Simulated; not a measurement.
**BLYP/6-31G(d) (spherical functions) run of C2F4 (tetrafluoroethylene)**

Aim: the vertical singlet–triplet gap of C2F4 (tetrafluoroethylene) at BLYP/6-31G* (spherical functions), from 2 runs. 

The results are computed with an electronic-structure code.

41 further runs of the same task are left out: 41 set aside as unsound or not needed.

**Experimental background.**

Tetrafluoroethylene, C₂F₄: measured energies and geometry of the free molecule

These values for gaseous C₂F₄ come from reference works. Dissociative photoionization gives 0 K onsets of 13.717 ± 0.007 eV for CF₃⁺ + CF, 13.740 ± 0.01 eV for CF⁺ + CF₃ and 14.16 ± 0.04 eV for CF₂⁺ + CF₂ [1]. The first two channels differ only in which fragment carries the charge, so their separation of 0.023 eV is the difference between the ionization energies of CF and CF₃. The 0 K onset for CF⁺ + CF₂ + F is 17.39 ± 0.06 eV [1]. It lies 3.65 eV above that for CF⁺ + CF₃, which corresponds to the energy needed to remove F from CF₃. Loss of F from excited states, giving C₂F₃⁺, sets in at 15.88 ± 0.03 eV [1]; this onset is better taken as an upper limit to the ground-state reaction energy than as that energy itself.

The first ionization potential is 10.12 eV [2], close to the well-known adiabatic value. A vertical energy calculated at the neutral geometry lies higher, because the C=C bond lengthens on ionization.

The C–F bond length from gas electron diffraction is 1.319 Å [5]. The F–C–F angle is given as 112.4° [4] and as 114° [3]; the latter is an older, rounded value, and the former is preferred.

The compiled formation enthalpies are doubtful. They are −155.5 kcal/mol at 298.15 K and −154.68 kcal/mol at 0 K [7], and −650.6 kJ/mol [6], which is the 298.15 K value in other units and not independent support. All are old and not negative enough: the usual room-temperature value is now about −675 kJ/mol.

Sources

[1] a printed reference work, on dissociative photoionization thermochemistry of fluorinated ethenes
[2] a printed reference work, on ionization potentials of molecular species
[3] a printed reference work, on bond angles and electron pair repulsion in molecules
[4] a printed reference work, on molecular geometry and bond angles from electron pair domains
[5] a printed reference work, on gas-phase molecular structures of organic and organometallic molecules
[6] a printed reference work, on thermochemistry of gases and solids in plasma processing
[7] a printed reference work, on thermochemical properties of small carbon compounds

This is context; the session makes no direct comparison.

**1. The molecule**

C2F4: 6 atoms, total charge 0, spin state singlet. As SMILES, `FC(F)=C(F)F`. Geometry: relaxed at PBE0-D4/def2-TZVP.

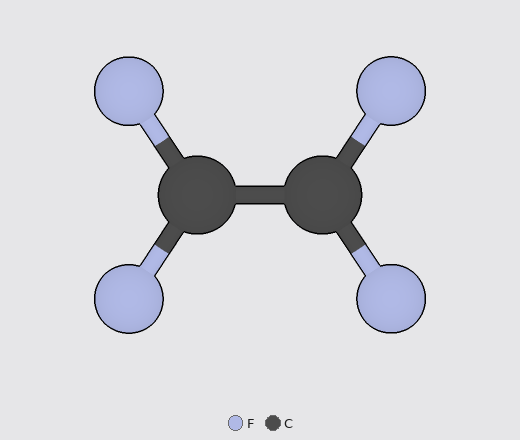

The structure, seen from a chosen angle (fluorine light blue, carbon dark grey).

**2. The energy at BLYP/6-31G(d) (spherical functions)**

job.yaml

```yaml
crystal:
  periodic: [false, false, false]
  atoms:
    - {symbol: F, position_ang: [1.169200, -1.134500, -0.708000]}
    - {symbol: C, position_ang: [0.202500, -0.640200, 0.025700]}
    - {symbol: F, position_ang: [-0.337500, -1.520600, 0.832300]}
    - {symbol: C, position_ang: [-0.188400, 0.618800, -0.041100]}
    - {symbol: F, position_ang: [0.351500, 1.499300, -0.847600]}
    - {symbol: F, position_ang: [-1.155200, 1.113100, 0.692600]}
basis:
  gaussian:
    orbitals: 6-31G_st_-spherical.json
total_charge: 0
hamiltonian:
  xc: {name: BLYP}
accuracy: high
output: {orbitals: {seedname: orbitals}}
```

The basis set 6-31G* is read from a file made from the Basis Set Exchange's data (not shown).

Launch:

```sh
$ dft run job.yaml --threads 1 --pin off --max-ram 3480MiB --events-out events.jsonl --progress --plain --runs-dir runs
```

The program printed:

```text
Warning: RAYON_NUM_THREADS=1 ignored (pool sized by the plan → 1); use --threads N
Functional definition: BLYP
  name "BLYP"
  parameter beta = 0.0042
  parameter a = 0.04918
  parameter b = 0.132
  parameter c = 0.2533
  parameter d = 0.349
  exchange = b88_x(beta = beta)
  correlation = lyp_c(a = a, b = b, c = c, d = d)
1875 factors; integrals over basis functions are off by at most 3.1e-9 eV
mean field evaluation 1: about -12935.6197 eV, gradient 3.5e1 eV
mean field evaluation 2: about -12935.0415 eV, gradient 4.2e1 eV
mean field evaluation 4: about -12937.4113 eV, gradient 1.1e0 eV
mean field evaluation 8: about -12937.4050 eV, gradient 5.0e-3 eV
mean field evaluation 16: about -12937.4050 eV, gradient 3.7e-6 eV
mean field -12937.40499733 eV, -475.4408643639 hartree, gradient 1.7e-8 eV, S^2 0.000000; 0 other end points of the search recorded, 0 dependent functions left out
reference -12937.40502734 eV, -475.4408654665 hartree; 24, 24 occupied and 60, 60 virtual orbitals, 1875 factors
Total energy: -12937.40502734 eV, -475.4408654665 hartree
```

Wall time 5.4 s (1 thread of Arm Neoverse V1, shared host); peak memory 0.2 GiB.

**3. The triplet**

in.yaml

```yaml
crystal:
  periodic: [false, false, false]
  atoms:
    - symbol: F
      position_ang: [1.169200, -1.134500, -0.708000]
    - symbol: C
      position_ang: [0.202500, -0.640200, 0.025700]
    - symbol: F
      position_ang: [-0.337500, -1.520600, 0.832300]
    - symbol: C
      position_ang: [-0.188400, 0.618800, -0.041100]
    - symbol: F
      position_ang: [0.351500, 1.499300, -0.847600]
    - symbol: F
      position_ang: [-1.155200, 1.113100, 0.692600]
basis:
  gaussian:
    orbitals: 6-31G_st_-spherical.json
magnetization:
  spin_polarized: true
  initial_magnetization: 2
output:
  orbitals: {seedname: orbitals}
accuracy: high
hamiltonian:
  xc: {name: BLYP}
```

The basis set 6-31G* is read from a file made from the Basis Set Exchange's data (not shown).

Launch:

```sh
$ dft run in.yaml --threads 1 --pin off --max-ram 3480MiB --events-out events.jsonl --progress --plain --runs-dir runs
```

The program printed (excerpt; [...] marks lines left out):

```text
Warning: RAYON_NUM_THREADS=1 ignored (pool sized by the plan → 1); use --threads N
[... 9 set-up lines as earlier in the session ...]
1875 factors; integrals over basis functions are off by at most 3.1e-9 eV
mean field evaluation 1: about -12931.0057 eV, gradient 2.2e1 eV
mean field evaluation 2: about -12931.4440 eV, gradient 2.0e1 eV
mean field evaluation 4: about -12932.5991 eV, gradient 1.2e0 eV
mean field evaluation 8: about -12932.5943 eV, gradient 4.8e-3 eV
mean field evaluation 16: about -12932.5943 eV, gradient 6.7e-6 eV
mean field -12932.59434126 eV, -475.2640760140 hartree, gradient 8.8e-8 eV, S^2 2.003553; 0 other end points of the search recorded, 0 dependent functions left out
reference -12932.59437182 eV, -475.2640771371 hartree; 25, 23 occupied and 59, 61 virtual orbitals, 1875 factors
Total energy: -12932.59437182 eV, -475.2640771371 hartree
```

It took 8.4 s on 1 thread of Arm Neoverse V1, shared host; peak memory 0.26 GiB.

**4. Outcome**

At BLYP/6-31G* (spherical functions):

| quantity | value |
| --- | --- |
| singlet: total energy | -475.44087 Eh |
| singlet: HOMO energy | -5.30 eV |
| singlet: LUMO energy | 0.49 eV |
| singlet: HOMO–LUMO gap | 5.79 eV |
| triplet: total energy | -475.26408 Eh |
| triplet: HOMO energy (highest over α and β) | -0.39 eV |
| triplet: ⟨S²⟩ | 2.004 |
| vertical energy of the triplet above the singlet | 4.811 eV |

What this shows: At this shape the triplet lies 4.81 eV (111 kcal/mol) above the singlet.
